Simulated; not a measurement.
# Cu2 (SMILES [Cu][Cu]): CCSD/def2-SVPD

What is the energy change on altering one bond length of Cu2 at CCSD/def2-SVPD? 

The results are computed with an electronic-structure code.

18 further runs of the same task are left out: 1 that didn't finish, 17 set aside as unsound or not needed.

**What is known from experiment.**

The values below describe the free Cu₂ molecule and are all taken from reference works. The spectroscopic constants refer to its ¹Σg⁺ ground state.

Supersonic beam spectroscopy, applied to dimers in a jet, gives a first ionisation potential of 7.894 ± 0.015 eV [2]. A second compilation lists 7.90 eV [1], the same within that uncertainty. The jet work also gives a harmonic stretching frequency of 266.1 cm⁻¹ [2]. Compiled spectroscopic data put ωe at 266.4 cm⁻¹ [6], while another value from gas-phase spectroscopy is 264.55 cm⁻¹ [3]. These three frequencies span just under 2 cm⁻¹.

Optical spectroscopy of the gas-phase dimer gives an equilibrium bond length of 2.220 Å [2]. A compiled distance of 4.19 a.u. [7] agrees with this to within 0.01 Å. Another compilation has 2.21 Å [6], slightly below the usual 2.22 Å and possibly truncated, so 2.220 Å is the better reference.

High-temperature mass spectrometry gives a dissociation energy D₀ of 2.04 eV, corrected to 0 K with partition functions [3]. Compiled bond energies of 46 kcal/mol [4] and 45 ± 2 kcal/mol [5] correspond to about 2.0 eV, and the mass-spectrometric result lies right at the upper limit of the range quoted for the latter. A well depth Dₑ calculated with fixed nuclei should be compared with D₀ only after subtracting the zero-point energy of the stretch, about 0.02 eV.

Thermochemical tables give a standard enthalpy of formation of 484.2 kJ/mol for the gaseous dimer [8]. This is measured from solid copper, so it combines the cost of vaporising two atoms with the energy regained when they bind, and is not itself a bond energy.

Sources

[1] a printed reference work, on ionic radii, ionisation potentials and electron affinities
[2] a printed reference work, on bond lengths and energies of transition metal dimers
[3] a printed reference work, on spectroscopic constants of transition-metal dimer molecules
[4] a printed reference work, on lone pairs, electronegativity and diatomic bond energies
[5] a printed reference work, on relativistic effects in heavy metal hydrides and dimers
[6] a printed reference work, on molecular orbitals and spectroscopic parameters of dimers
[7] a printed reference work, on real-space finite-difference calculations of diatomic molecules
[8] a printed reference work, on standard thermodynamic properties of inorganic substances

This is context; the session makes no direct comparison.

## Step 1: Starting point

The species is Cu2 (2 atoms), meant as a singlet with charge 0. SMILES: `[Cu][Cu]`. Geometry: the measured bond length.

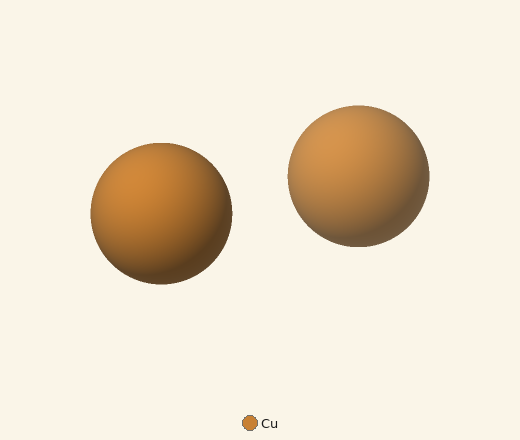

Viewed from a chosen angle; copper orange.

## Step 2: The energy at CCSD/def2-SVPD

The input, run.yaml:

```yaml
crystal:
  periodic: [false, false, false]
  atoms:
    - {symbol: Cu, position_ang: [0.000000, 0.000000, 0.000000]}
    - {symbol: Cu, position_ang: [0.000000, 0.000000, 2.219700]}
basis:
  gaussian:
    orbitals: def2-SVPD
correlation:
  method: ccsd
  frozen_orbitals: {Cu: 5}
accuracy: high
scf:
  omitted_lower_state_checks: [cluster_reference, increment]
```

Started as:

```sh
$ dft run run.yaml --threads 1 --pin off --max-ram 3480MiB --events-out events.jsonl --progress --plain --runs-dir runs
```

What it wrote, shortened:

```text
Warning: RAYON_NUM_THREADS=1 ignored (pool sized by the plan → 1); use --threads N
Functional definition: HF
  name "HF"
[...]
1331 factors; integrals over basis functions are off by at most 1.4e-8 eV
[...]
mean field -89182.52887747 eV, -3277.3974861579 hartree, gradient 1.6e-8 eV, S^2 0.000000; 0 other end points of the search recorded, 0 dependent functions left out
10 core orbitals not correlated: weight in the atoms' cores, before any rotation towards them, 1.000 or more for the frozen orbitals, at most 0.000 for the correlated occupied ones
reference -89182.52887747 eV, -3277.3974861579 hartree; 19, 19 occupied and 39, 39 virtual orbitals, 1331 factors
second order -20.96035789 eV of doubles, -0.00000000 eV of singles
cycle   1  -17.43786828 eV  change     3.5e0 eV  update   2.1e-1
[...]
cycle  31  -18.81763414 eV  change   -1.9e-9 eV  update   3.7e-9
Total energy: -89201.34651161 eV, -3278.0890214575 hartree
Checks for a lower state left out: cluster_reference, increment
```

Wall time 6 s (1 thread of Arm Neoverse V2, shared host); peak memory 0.23 GiB.

## Step 3: The distorted shape at the same level

The input, run.yaml:

```yaml
crystal:
  periodic: [false, false, false]
  atoms:
    - symbol: Cu
      position_ang: [0.000000, 0.000000, -1.775800]
    - symbol: Cu
      position_ang: [0.000000, 0.000000, 2.219700]
basis:
  gaussian: {orbitals: def2-SVPD}
total_charge: 0
correlation: {method: ccsd, frozen_orbitals: {Cu: 5}}
accuracy: high
scf: {omitted_lower_state_checks: [cluster_reference, increment]}
```

Started as:

```sh
$ dft run run.yaml --threads 1 --pin off --max-ram 3480MiB --events-out events.jsonl --progress --plain --runs-dir runs
```

What it wrote, shortened:

```text
Warning: RAYON_NUM_THREADS=1 ignored (pool sized by the plan → 1); use --threads N
[... 2 set-up lines as earlier in the session ...]
[...]
1249 factors; integrals over basis functions are off by at most 1.2e-8 eV
[...]
mean field -89181.26850778 eV, -3277.3511684260 hartree, gradient 5.5e-8 eV, S^2 0.000000; 0 other end points of the search recorded, 0 dependent functions left out; unrestricted orbitals would lower it
10 core orbitals not correlated: weight in the atoms' cores, before any rotation towards them, 1.000 or more for the frozen orbitals, at most 0.000 for the correlated occupied ones
reference -89181.26850778 eV, -3277.3511684260 hartree; 19, 19 occupied and 39, 39 virtual orbitals, 1249 factors
second order -20.05767642 eV of doubles, -0.00000000 eV of singles
cycle   1  -17.03580677 eV  change     3.0e0 eV  update   1.9e-1
[...]
cycle  35  -18.33615313 eV  change    1.2e-9 eV  update   1.5e-9
Total energy: -89199.60466091 eV, -3278.0250096248 hartree
Checks for a lower state left out: cluster_reference, increment
```

It took 11 s on 1 thread of Arm Neoverse V2, shared host; peak memory 0.22 GiB.

## Step 4: Summary of results

Level: CCSD/def2-SVPD, 10 core orbitals frozen.

```
                                                           quantity           value
                                          first shape: total energy  -3278.08902 Eh
          first shape: correlation energy (10 core orbitals frozen)      -691.5 mEh
                                         first shape: T1 diagnostic           0.022
                                      distorted shape: total energy  -3278.02501 Eh
      distorted shape: correlation energy (10 core orbitals frozen)      -673.8 mEh
                                     distorted shape: T1 diagnostic           0.021
energy change with the Cu1–Cu2 bond stretched from 2.220 to 3.995 Å        1.742 eV
```

What this shows: One bond (distorted shape) is far stretched, which a spin-restricted single reference describes badly; a broken-symmetry solution may lie lower. With the Cu1–Cu2 bond stretched from 2.220 to 3.995 Å the energy rises by 1.74 eV (168 kJ/mol). The first shape isn't relaxed at this level, so the change isn't measured from a minimum. A restricted reference can't describe the breaking bond well at this length. The restricted solution (distorted shape) is unstable to spin breaking: an unrestricted one lies lower.
